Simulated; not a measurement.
# The Al-Pt system: small convex hull, by script

The task is a small convex hull, for the Al-Pt system.

All numbers are computed with the Python package of the program. Level of theory: DFT r2SCAN, plane waves, PAW.

**The experiment to reproduce.**

From a printed reference work, textbook, for a bulk crystal of Pt at 300 K: lattice constant a 3.9239 Å.

The results are compared with them further down.

## 1. The structure

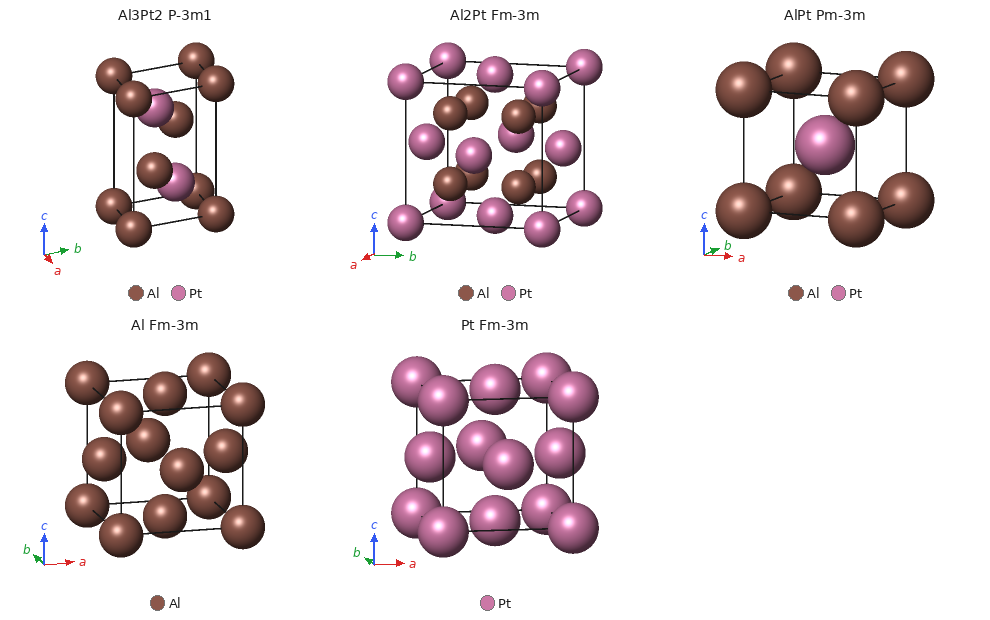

The starting structures, one conventional cell each, each at its own scale.

No structure file is read: the coordinates are typed or built in the script.

## 2. The code

al3pt2.py

```python
"""Stability of Al-Pt compounds against each other, after relaxing cells and atoms."""

from collections import Counter
import warnings

import dft as az
import matplotlib.pyplot as plt
import numpy as np
from scipy.spatial import ConvexHull

params = {
    "functional": "r2scan",
    "tolerance": 1e-08,
    "cutoff_ev": 620,
    "k_spacing": 0.3,
    "occupations": "gaussian",
    "smearing_width": 0.1,
}

PHASES = {
    "Al3Pt2 P-3m1": (
        [(4.20714003, 0.0, 0.0), (-2.10357002, 3.64349015, 0.0), (0.0, 0.0, 5.18896172)],
        [
            ("Al", (0.0, 0.0, 0.0)),
            ("Al", (1 / 3, 2 / 3, 0.64683023)),
            ("Al", (2 / 3, 1 / 3, 0.35316977)),
            ("Pt", (1 / 3, 2 / 3, 0.1661255)),
            ("Pt", (2 / 3, 1 / 3, 0.8338745)),
        ],
    ),
    "Al2Pt Fm-3m": (
        [(0.0, 2.955, 2.955), (2.955, 0.0, 2.955), (2.955, 2.955, 0.0)],
        [
            ("Al", (0.25, 0.25, 0.25)),
            ("Al", (0.75, 0.75, 0.75)),
            ("Pt", (0.0, 0.0, 0.0)),
        ],
    ),
    "AlPt Pm-3m": (
        [(3.091546, 0.0, 0.0), (0.0, 3.091546, 0.0), (0.0, 0.0, 3.091546)],
        [
            ("Al", (0.0, 0.0, 0.0)),
            ("Pt", (0.5, 0.5, 0.5)),
        ],
    ),
    "Al": (
        [(0.0, 2.024805, 2.024805), (2.024805, 0.0, 2.024805), (2.024805, 2.024805, 0.0)],
        [
            ("Al", (0.0, 0.0, 0.0)),
        ],
    ),
    "Pt": (
        [(0.0, 1.9609, 1.9609), (1.9609, 0.0, 1.9609), (1.9609, 1.9609, 0.0)],
        [
            ("Pt", (0.0, 0.0, 0.0)),
        ],
    ),
}


def build(vectors, sites):
    crystal = az.Crystal(lattice=az.Lattice.of(vectors))
    for symbol, position in sites:
        crystal = crystal.atom(symbol, position)
    return crystal


def run_phase(name, crystal):
    calc = crystal.calculation()
    calc = calc.functional(params["functional"])
    calc = calc.scf(tolerance=params["tolerance"])
    calc = calc.basis(params["cutoff_ev"])
    calc = calc.kpoints(spacing=params["k_spacing"]).occupations(params["occupations"], width=params["smearing_width"])
    calc = calc.relax(force_tolerance=0.03, cell=True)
    return calc.run(threads=1)


def counts(outcome):
    return Counter(site.symbol for site in outcome.lattice.sites)

def formation_energy(outcome, mu):
    n = counts(outcome)
    return (outcome.report["energy_sigma0_ev"] - sum(k * mu[element] for element, k in n.items())) / sum(n.values())

warnings.simplefilter("ignore", az.DeckWarning)

phases = {name: build(*cell) for name, cell in PHASES.items()}

done = {name: run_phase(name, crystal) for name, crystal in phases.items()}

# energy of one atom in its reference phase
references = {"Al": "Al", "Pt": "Pt"}
mu = {element: done[name].report["energy_sigma0_ev"] / len(done[name].lattice.sites) for element, name in references.items()}
points = sorted((counts(o)["Pt"] / len(o.lattice.sites), formation_energy(o, mu), name) for name, o in done.items())

xy = np.array([(x, e) for x, e, _ in points] + [(0.5, 10.0)])
hull = sorted(tuple(xy[i]) for i in ConvexHull(xy).vertices if xy[i, 1] < 5)
rows = [(name, x, e, e - np.interp(x, *zip(*hull))) for x, e, name in points]
print("| phase | x(Pt) | E_form (eV/atom) | above hull (eV/atom) |")
print("| --- | --- | --- | --- |")
for row in rows:
    print(f"| {row[0]} | {row[1]:.3f} | {row[2]:.4f} | {row[3]:.4f} |")
print("on the hull of these phases:", ", ".join(row[0] for row in rows if row[3] < 1e-6))
stable = [row for row in rows if row[3] < 1e-6]
plt.figure(figsize=(4.5, 3.2))
plt.plot([row[1] for row in stable], [row[2] for row in stable], "k-o")
plt.plot([row[1] for row in rows], [row[2] for row in rows], "r.")
plt.xlabel("fraction of Pt")
plt.ylabel("formation energy (eV/atom)")
plt.tight_layout()
plt.savefig("hull.png", dpi=100)
```

## 3. What the engine is handed

The engine receives this input (first run):

```yaml
crystal:
  lattice:
    - [4.20714003, 0.0, 0.0]
    - [-2.10357002, 3.64349015, 0.0]
    - [0.0, 0.0, 5.18896172]
  atoms:
    - { symbol: Al, position: [0.0, 0.0, 0.0] }
    - { symbol: Al, position: [0.3333333333333333, 0.6666666666666666, 0.64683023] }
    - { symbol: Al, position: [0.6666666666666666, 0.3333333333333333, 0.35316977] }
    - { symbol: Pt, position: [0.3333333333333333, 0.6666666666666666, 0.1661255] }
    - { symbol: Pt, position: [0.6666666666666666, 0.3333333333333333, 0.8338745] }
basis:
  ecutwfc: 620.0
kpoints:
  mp_grid:
    kspacing: 0.3
hamiltonian:
  xc: r2scan
scf:
  convergence:
    dr2_threshold: 1.0e-08
  occupations:
    method: gaussian
    width: 0.1
relax:
  f_tol: 0.03
  cell: {}
```

## 4. Running it

Run with:

```
$ python al3pt2.py
```

The program printed:

```text
| phase | x(Pt) | E_form (eV/atom) | above hull (eV/atom) |
| --- | --- | --- | --- |
| Al | 0.000 | 0.0000 | 0.0000 |
| Al2Pt Fm-3m | 0.333 | -0.9916 | 0.0000 |
| Al3Pt2 P-3m1 | 0.400 | -1.1062 | 0.0000 |
| AlPt Pm-3m | 0.500 | -1.0223 | 0.0000 |
| Pt | 1.000 | 0.0000 | 0.0000 |
on the hull of these phases: Al, Al2Pt Fm-3m, Al3Pt2 P-3m1, AlPt Pm-3m, Pt
```

Wall time 77 s (1 thread of Arm Neoverse V1, shared host); peak memory 0.78 GiB.

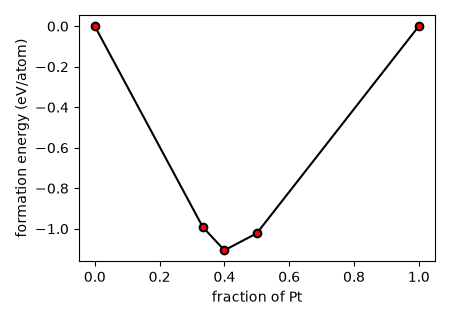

The script's own figure, hull.png.

Lines on the test bed's own set-up are left out of the output.

## 5. The engine's runs

One row for each of the 5 runs:

```
run            system  space group at the end  energy (eV/atom)  from the elements (meV/atom)  final volume (Å³/atom)  pressure (GPa)  SCF cycles in all  CPU time (s)
  1  Al3Pt2 (5 atoms)                   P-3m1        -5340.0398                       -1106.2                   15.94           -0.02                 23            39
  2   Al2Pt (3 atoms)                   Fm-3m        -4540.1654                        -991.6                   17.15            0.00                 19            13
  3    AlPt (2 atoms)                   Pm-3m        -6539.5957                       -1022.3                   14.40            0.00                 28            10
  4       Al (1 atom)                   Fm-3m         -540.3745                           0.0                   15.96           -0.04                 18           3.2
  5       Pt (1 atom)                   Fm-3m       -12536.7722                           0.0                   15.30           -0.01                 32           8.7
```

Energies are extrapolated to zero smearing width, as in the script. Totals carry meaning only in balanced differences at one level of theory.

## 6. How the relaxation of run 1 went

Relaxation path:

```
step  energy from step 1 (eV/cell)  largest force component (eV/Å)  pressure (GPa)  volume (Å³)
   1                        0.0000                          0.0468            0.36        79.54
   2                       -0.0005                          0.0182           -0.20        79.81
   3                       -0.0006                          0.0014           -0.02        79.72
   4                       -0.0006                          0.0014           -0.02        79.72
```

Step 1 is the start. Step 4 repeats the geometry before it on a plane-wave basis chosen anew for that cell, so its energy need not be comparable with the rows above.

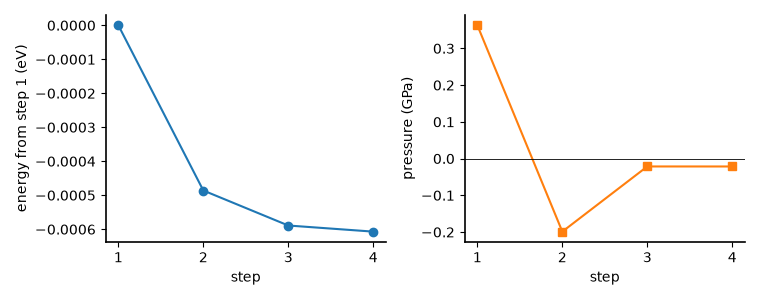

Energy and pressure along the relaxation.

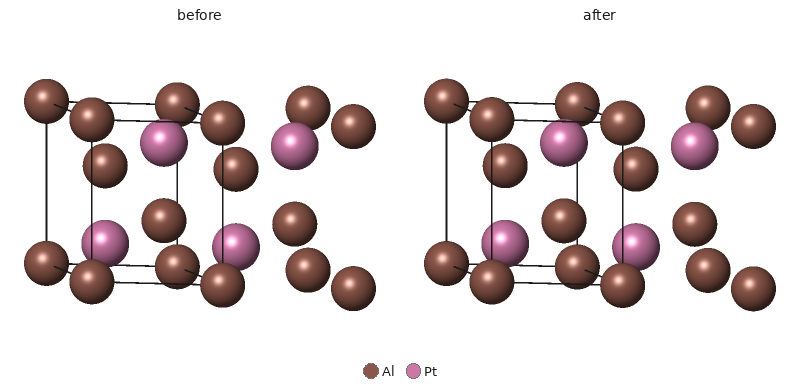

The structure before (left) and after (right) the relaxation, drawn at the same scale. The change is too small to see at this scale.

|  | before | after | change |
| --- | --- | --- | --- |
| a (Å) | 4.207 | 4.207 | 0.0 % |
| b (Å) | 4.207 | 4.207 | 0.0 % |
| c (Å) | 5.189 | 5.200 | +0.2 % |
| volume (Å³/atom) | 15.91 | 15.94 | +0.2 % |
| shortest distance (Å) | 2.494 | 2.497 | +0.1 % |
| space group (0.01 Å) | P-3m1 | P-3m1 | same |

Forces and stress were held to the start's 12 operations: a distortion of lower symmetry was not tested.

## 7. How the relaxation of run 5 went

The steps of the relaxation:

| step | E - E(step 1) (eV/cell) | largest force component (eV/Å) | pressure (GPa) | volume (Å³) |
| --- | --- | --- | --- | --- |
| 1 | 0.0000 | 0.0000 | 4.05 | 15.08 |
| 2 | 0.0054 | 0.0000 | -6.36 | 15.69 |
| 3 | -0.0027 | 0.0000 | -0.23 | 15.31 |
| 4 | -0.0027 | 0.0000 | -0.01 | 15.30 |
| 5 | -0.0027 | 0.0000 | -0.01 | 15.30 |

Step 1 is the start. Step 5 repeats the geometry before it on a plane-wave basis chosen anew for that cell, so its energy need not be comparable with the rows above. Step 2 was tried and not accepted.

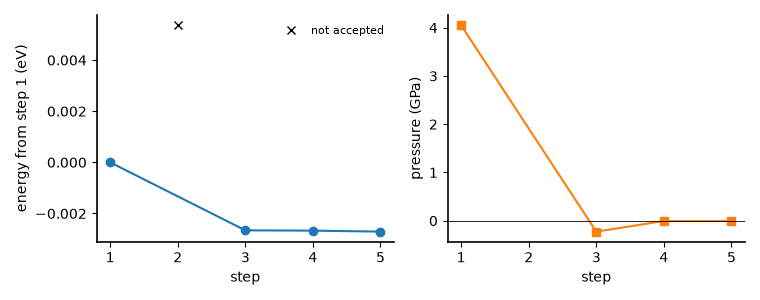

Energy and pressure along the relaxation.

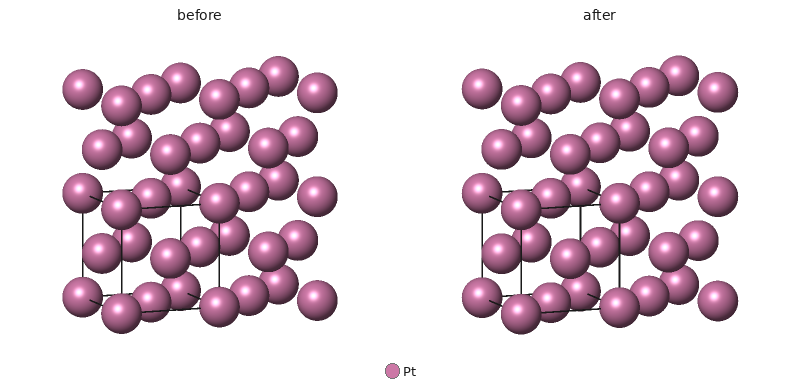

Before and after, at one scale. The change is too small to see at this scale.

Lengths and angles in the start's conventional setting:

|  | before | after | change |
| --- | --- | --- | --- |
| a (Å) | 3.922 | 3.941 | +0.5 % |
| b (Å) | 3.922 | 3.941 | +0.5 % |
| c (Å) | 3.922 | 3.941 | +0.5 % |
| volume (Å³/atom) | 15.08 | 15.30 | +1.4 % |
| shortest distance (Å) | 2.773 | 2.786 | +0.5 % |
| space group (0.01 Å) | Fm-3m | Fm-3m | same |

The run keeps the 48 symmetry operations of the start, so it could not have lowered the symmetry.

## 8. Results

```
                                  quantity                                          value
               on the hull of these phases  Al, Al2Pt Fm-3m, Al3Pt2 P-3m1, AlPt Pm-3m, Pt
                             runs compared                                              5
energy of Al3Pt2 (run 1) from the elements                                 -1106 meV/atom
 energy of Al2Pt (run 2) from the elements                                  -992 meV/atom
  energy of AlPt (run 3) from the elements                                 -1022 meV/atom
```

**Reading.** Among these few phases the hull runs through Al, Al2Pt Fm-3m, Al3Pt2 P-3m1, AlPt Pm-3m, Pt; other phases, not tried, may lie lower. Al3Pt2 lies 1106 meV/atom below its elements, the most of the cells tried. In run 1, over 2 moves the cell grew by 0.2 % in volume, and the space group stayed P-3m1. A measured lattice constant a of Pt is 3.9239 Å (300 K; a printed reference work, textbook); the calculated 3.941 Å misses it by +0.4 %. That is the cell relaxed with r2SCAN, without thermal expansion or zero-point motion. In run 5, the volume grew by 1.4 % over 2 moves, and the space group stayed Fm-3m. Notes:
- The run is spin-unpolarised.
- The program warned that this SCF threshold is loose for forces or stresses.
- Spin-orbit coupling, which matters for elements this heavy, is left out.
- Differences under about 40 meV an atom lie within the error of mesh and functional, so such verdicts may flip; only the cells listed enter the hull.
